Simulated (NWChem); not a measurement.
# HI (hydrogen iodide): levels of theory compared

Aim: a comparison of 6 runs (HF/STO-3G, B2PLYP/def2-TZVPPD, B3LYP/def2-TZVPPD, PBE/def2-TZVPPD, PBE0/def2-TZVPPD, CCSD(T)/def2-TZVPPD) of HI (hydrogen iodide). 

Program for the calculation: NWChem 7.3.0.

**Experimental background.**

Hydrogen iodide is a heteronuclear diatomic molecule, described here as a gas by values taken from reference works.

The equilibrium H–I distance from microwave spectroscopy is $1.6090$ Å [9]. Other compilations give $1.608$ Å for the vapour [8] and $1.61$ Å, the latter resting mainly on molecular spectroscopy [7].

Infrared spectroscopy of the vapour places the H–I stretch at $2230\ \mathrm{cm^{-1}}$ [8]. The harmonic stretching constant, from a compilation of 1950, is $2309.53\ \mathrm{cm^{-1}}$ [15]. These are different quantities: anharmonicity puts the observed transition about $80\ \mathrm{cm^{-1}}$ below the harmonic constant, and it is the latter that corresponds to a frequency obtained from the curvature of the potential at its minimum.

For dissociation into gaseous hydrogen and iodine atoms at $298$ K, compiled thermochemical data give $71.3\ \mathrm{kcal\,mol^{-1}}$ [1]. A bond enthalpy at the same temperature, compiled from spectroscopic or mass-spectrometric work, is $71.4 \pm 0.2\ \mathrm{kcal\,mol^{-1}}$ [2], and a further tabulated bond energy is $70.5\ \mathrm{kcal\,mol^{-1}}$ [3]. Relative to a static well depth computed without spin–orbit coupling, the dissociation enthalpy at $298$ K is lowered by roughly $7\ \mathrm{kcal\,mol^{-1}}$ through the spin–orbit stabilisation of the free iodine atom and by roughly $3\ \mathrm{kcal\,mol^{-1}}$ through zero-point motion, while thermal terms raise it by roughly $1\ \mathrm{kcal\,mol^{-1}}$.

The enthalpy of formation of the gas from the elements, with solid iodine as the reference state, is positive. Values at $298$ K are $25.94\ \mathrm{kJ\,mol^{-1}}$ [4] and $25.9\ \mathrm{kJ\,mol^{-1}}$ [5]; another compilation gives a standard value of $26.50 \pm 0.1\ \mathrm{kJ\,mol^{-1}}$ [6]. The difference of about $0.6\ \mathrm{kJ\,mol^{-1}}$ exceeds the uncertainty quoted with the last figure, which is the one to prefer; the two lower values are outdated.

The electric dipole moment is small, with listed magnitudes of $0.45$ D [10] and $0.44$ D [12]. A value in SI units, $1.47 \times 10^{-30}\ \mathrm{C\,m}$ [11], also corresponds to $0.44$ D.

The mean polarisability, expressed as a volume, is $5.45$ Å$^3$ in one compilation [11] and $5.40$ Å$^3$ in an older one [13]. Molar refraction gives $5.12$ Å$^3$ [14], an older value that is somewhat low.

In the deuterated molecule DI, the nuclear quadrupole coupling of $^{127}\mathrm{I}$ has an absolute value of $1823$ MHz [16].

Sources

[1] a printed reference work, on bond dissociation energies of gaseous molecules
[2] a printed reference work, on ionic radii and diatomic bond strengths tables
[3] a printed reference work, on bond properties of heteronuclear diatomic molecules
[4] a printed reference work, on standard thermodynamic data of elements and compounds
[5] a printed reference work, on standard enthalpies of formation of common compounds
[6] a printed reference work, on standard thermodynamic data of inorganic substances
[7] a printed reference work, on bond energies and bond lengths of simple molecules
[8] a printed reference work, on XH stretching frequencies of simple hydrides
[9] a printed reference work, on bond lengths and angles of gas-phase inorganic molecules
[10] a printed reference work, on molecular shape, bond polarity and dipole moments
[11] a printed reference work, on molecular dipole moments, polarizabilities and electron affinities
[12] a printed reference work, on bond lengths and dipole moments of small molecules
[13] a printed reference work, on heats of formation and intermolecular forces of molecules
[14] a printed reference work, on dipole moments and polarizabilities of small molecules
[15] a printed reference work, on vibrational spectra and constants of diatomic molecules
[16] a printed reference work, on nuclear quadrupole coupling in diatomic halides

The runs below aren't set against these values.

**1. The structure to begin with**

The species is HI (2 atoms), meant as a singlet with charge 0. SMILES: `I`. Geometry: relaxed at PBE0-D4/def2-TZVP.

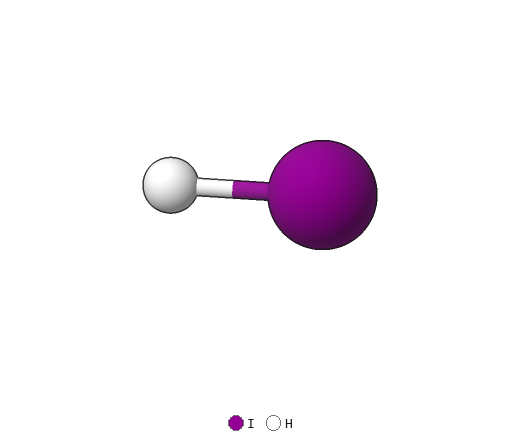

Viewed from a chosen angle; iodine purple, hydrogen white.

**2. Energy and gradient at HF/STO-3G (run 1)**

File run.py:

```python
from ase import Atoms
from ase.calculators.nwchem import NWChem

system = Atoms(['I', 'H'], positions=[
    [-0.683900, 0.245800, -0.346200],
    [0.683900, -0.245800, 0.346200],
])

calc = NWChem(
    label='sp',
    theory='scf',
    memory='2200 mb',
    basis='STO-3G',
    basispar='spherical bse',
    scf={'nopen': '0', 'rhf': None, 'thresh': '1e-08', 'maxiter': '80'},
)
system.calc = calc

forces = system.get_forces()
e = system.get_potential_energy()
print(f"E = {e:.6f} eV")
print("forces (eV/A):")
for s, f in zip(system.symbols, forces):
    print(f"{s:2s} {f[0]:10.5f} {f[1]:10.5f} {f[2]:10.5f}")
print("dipole (e A):", system.get_dipole_moment().round(4))
```

Run with:

```sh
$ export ASE_NWCHEM_COMMAND="nwchem PREFIX.nwi > PREFIX.nwo"
$ python run.py
```

Standard output:

```text
E = -186432.136031 eV
forces (eV/A):
I     0.31013   -0.11148    0.15699
H    -0.31013    0.11148   -0.15699
dipole (e A): [ 0.2358 -0.0847  0.1194]
```

The calculator wrote sp.nwi:

```
title "sp"

permanent_dir sp

scratch_dir sp

start sp

geometry units angstrom nocenter noautosym noautoz
  I  -6.8389999999999995e-01 2.4579999999999999e-01 -3.4620000000000001e-01
  H  6.8389999999999995e-01 -2.4579999999999999e-01 3.4620000000000001e-01
end

memory 2200 mb

basis spherical bse noprint
   * library STO-3G
end

scf
  nopen 0
  rhf
  thresh 1e-08
  maxiter 80
end

task scf gradient
```

sp.nwo:

```text
Northwest Computational Chemistry Package (NWChem) 7.3.0
             --------------------------------------------------------

           Job information
           ---------------

    nwchem branch   = 7.3.0
    use scalapack   = T
    input           = sp.nwi
    prefix          = sp.
    data base       = sp/sp.db
    status          = startup
    nproc           =        1

           Memory information
           ------------------

    heap     =     72089596 doubles =      550.0 Mbytes
    stack    =     72089601 doubles =      550.0 Mbytes
    global   =    144179200 doubles =     1100.0 Mbytes (distinct from heap & stack)
    total    =    288358397 doubles =     2200.0 Mbytes
    verify   = yes
    hardfail = no

[... 101 lines left out ...]
 Convergence threshold     :          1.000E-08
[... 11 lines left out ...]
       Final RHF  results
[... 3 lines left out ...]
      One-electron energy =  -9475.652599144203
[... 1 line left out ...]
 Nuclear repulsion energy =     17.420573730759
[... 36 lines left out ...]
                       ROHF Final Molecular Orbital Analysis
[... 124 lines left out ...]
                              NWChem Gradients Module
                              -----------------------

                                        sp

  wavefunction    =   RHF

                         RHF ENERGY GRADIENTS

    atom               coordinates                        gradient
                 x          y          z           x          y          z
   1 I      -1.292384   0.464495  -0.654223   -0.006031   0.002168  -0.003053
   2 H       1.292384  -0.464495   0.654223    0.006031  -0.002168   0.003053

                 ----------------------------------------
                 |  Time  |  1-e(secs)   |  2-e(secs)   |
                 ----------------------------------------
                 |  CPU   |       0.00   |       0.11   |
                 ----------------------------------------
                 |  WALL  |       0.00   |       0.11   |
                 ----------------------------------------

 Task  times  cpu:        0.7s     wall:        0.7s
 Total times  cpu:        0.7s     wall:        0.7s
```

Run time: 1.7 s. Hardware: 1 thread of Intel Xeon 6975P-C (Granite Rapids), shared host; peak memory 0.099 GiB.

**3. The energy at B2PLYP/def2-TZVPPD (core potential) (run 2)**

File hi.nw:

```
start hi
memory total 2200 mb

geometry units angstroms noautosym nocenter noautoz
   I       -0.683900       0.245800      -0.346200
   H        0.683900      -0.245800       0.346200
end

basis "ao basis" spherical bse
   * library def2-TZVPPD
end

ecp bse
   I library def2-TZVPPD
end

dft
   xc hfexch 0.53 becke88 0.47 lyp 0.73 mp2 0.27
   dftmp2 semidirect
   grid xfine
   convergence energy 1e-08
   iterations 100
   mulliken
end

mp2
   freeze core 4
end

task dft energy
```

Run with:

```sh
$ nwchem hi.nw > hi.out
```

Standard output:

```text
[...]
          Wavefunction type:  closed shell.
          No. of atoms     :     2
          No. of electrons :    26
[...]
          Charge           :     0
          Spin multiplicity:     1
[...]
          AO basis - number of functions:    76
[...]
              XC Information
              --------------
                     Hartree-Fock (Exact) Exchange  0.530
                    Becke 1988 Exchange Functional  0.470
              Lee-Yang-Parr Correlation Functional  0.730
[...]
 d= 0,ls=0.0,diis     1   -297.9650032468 -3.06D+02  5.65D-03  9.77D-02     1.5
[...]
 d= 0,ls=0.0,diis     8   -297.9810702958 -1.69D-09  1.87D-07  5.78D-11     8.7
         Total DFT energy =     -297.981070295825
      One electron energy =     -534.672227881587
           Coulomb energy =      250.715502226027
    Exchange-Corr. energy =      -22.241596400057
 Nuclear repulsion energy =        8.217251759792
[...]
      Total Density - Mulliken Population Analysis
     ---------------------------------------------
    Atom       Charge   Shell Charges
 -----------   ------   -------------------------------------------------------
    1 I   25    25.02   0.19 -0.78  1.61  0.99  1.15  0.78  0.02 -0.49  6.44  1.41  2.68  0.98  0.01  9.20  0.79  0.03 -0.00  0.00  0.01
    2 H    1     0.98   0.21  0.52  0.17  0.01  0.04  0.03  0.00
[...]
  Basis functions       =     76
[...]
```

Wall time 11 s (1 thread of Intel Xeon 6975P-C (Granite Rapids), shared host); peak memory 0.17 GiB.

Runs 3 to 4 aren't shown in full; the table further down has their settings and results.

**4. Energy and gradient at PBE0/def2-TZVPPD (core potential) (run 5)**

File hi.nw:

```
start hi
title "HI PBE0"
memory 2200 mb

geometry units angstroms noautosym nocenter noautoz
I     -0.683900     0.245800    -0.346200
H      0.683900    -0.245800     0.346200
end

basis spherical bse
* library def2-TZVPPD
end

ecp bse
I library def2-TZVPPD
end

dft
xc pbe0
grid xfine
convergence energy 1e-08
iterations 100
mulliken
noprint "final vectors analysis"
end

task dft gradient
```

Run with:

```sh
$ nwchem hi.nw > hi.out
```

Standard output:

```text
[...]
          Wavefunction type:  closed shell.
          No. of atoms     :     2
          No. of electrons :    26
[...]
          Charge           :     0
          Spin multiplicity:     1
[...]
          AO basis - number of functions:    76
[...]
              XC Information
              --------------
                         PBE0 Method XC Functional
                     Hartree-Fock (Exact) Exchange  0.250
          PerdewBurkeErnzerhof Exchange Functional  0.750
            Perdew 1991 LDA Correlation Functional  1.000 local
           PerdewBurkeErnz. Correlation Functional  1.000 non-local
[...]
 d= 0,ls=0.0,diis     1   -298.3012679920 -3.07D+02  7.47D-03  1.22D-01     1.4
[...]
 d= 0,ls=0.0,diis     8   -298.3185095256 -6.68D-10  9.84D-08  3.44D-11     8.7
         Total DFT energy =     -298.318509525645
      One electron energy =     -534.791682139327
           Coulomb energy =      250.832392186421
    Exchange-Corr. energy =      -22.576471332532
 Nuclear repulsion energy =        8.217251759792
[...]
      Total Density - Mulliken Population Analysis
     ---------------------------------------------
    Atom       Charge   Shell Charges
 -----------   ------   -------------------------------------------------------
    1 I   25    25.05   0.19 -0.78  1.62  0.99  1.16  0.79  0.01 -0.49  6.44  1.41  2.74  0.93  0.01  9.18  0.81  0.03 -0.00  0.00  0.01
    2 H    1     0.95   0.21  0.52  0.14  0.00  0.04  0.03  0.00
[...]
  wavefunction    = closed shell
                         DFT ENERGY GRADIENTS
    atom               coordinates                        gradient
                 x          y          z           x          y          z
   1 I      -1.292384   0.464495  -0.654223    0.000046  -0.000017   0.000023
   2 H       1.292384  -0.464495   0.654223   -0.000046   0.000017  -0.000023
[...]
```

Wall time 12 s (1 thread of Intel Xeon 6975P-C (Granite Rapids), shared host); peak memory 0.13 GiB.

**5. A single-point energy at CCSD(T)/def2-TZVPPD (core potential) (run 6)**

File mol.nw:

```
start mol
title "HI energy"
memory stack 880 mb heap 220 mb global 1100 mb
charge 0

geometry units au noautosym nocenter noautoz
 I  -1.29238370  0.46449468 -0.65422318
 H   1.29238370 -0.46449468  0.65422318
end

basis spherical bse
 * library def2-TZVPPD
end

ecp bse
 I library def2-TZVPPD
end

scf
 thresh 1e-08
 maxiter 80
 print low
end

ccsd
 freeze core 4
 maxiter 60
end

task ccsd(t)
```

Run with:

```sh
$ nwchem mol.nw > mol.out
```

Standard output:

```text
[...]
  functions       =    76
[...]
  wavefunction    = RHF
[...]
         Total SCF energy =   -297.242840724274
      One-electron energy =   -534.487970691489
      Two-electron energy =    229.027878802002
 Nuclear repulsion energy =      8.217251165213
        Time for solution =      7.6s
[...]
 Total MP2 energy:           -297.751716090848674
[...]
             energy      energy      error      ampl     ampl      Block
                                                time     time      time
[...]
 Total CCSD energy:           -297.729728883244661
[...]
 Total CCSD+T(CCSD) energy:           -297.739578223721992
[...]
 Total CCSD(T) energy:                -297.739310869514668
[...]
```

It took 41 s on 1 thread of Intel Xeon 6975P-C (Granite Rapids), shared host; peak memory 0.18 GiB.

**6. The series**

```csv
run,level,task,iteration cap,energy (Eh),dipole moment (D),HOMO energy (eV),LUMO energy (eV),wall time
1,HF/STO-3G,gradient,80,-6851.254687,1.33,-7.97,9.18,1.7 s
2,B2PLYP/def2-TZVPPD (core potential),energy,100,-298.138997,0.46,-8.88,0.08,11 s
3,B3LYP/def2-TZVPPD (core potential),gradient,100,-298.406092,0.41,-7.71,-1.23,12 s
4,PBE/def2-TZVPPD (core potential),gradient,100,-298.291799,0.41,-6.79,-1.79,12 s
5,PBE0/def2-TZVPPD (core potential),gradient,100,-298.318510,0.46,–,–,12 s
6,CCSD(T)/def2-TZVPPD (core potential),energy,80,-297.739311,–,–,–,41 s
```

**7. What came out**

| quantity | value |
| --- | --- |
| run 6: total energy | -297.73931 Eh |
| run 6: correlation energy (4 core orbitals frozen) | -496.5 mEh |
| run 6: (T) correction | -9.58 mEh |

**Reading.** Over runs 1, 2, 3, 4, 5 the dipole moment (its size) runs from 0.41 D (PBE/def2-TZVPPD) to 1.33 D (HF/STO-3G). The two ends differ in method and basis and core potential. Over runs 1, 2, 3, 4 the HOMO–LUMO gap runs from 5.01 eV (PBE/def2-TZVPPD) to 17.14 eV (HF/STO-3G). Totals of different functionals can't be ranked against each other. Some runs of one species differ in core potentials or relativity; totals across that change don't compare. In run 1 the basis is minimal, so the values are rough. In run 1 relativity is left out where basis or elements ask for it. All runs together took 90 s, the longest 41 s.
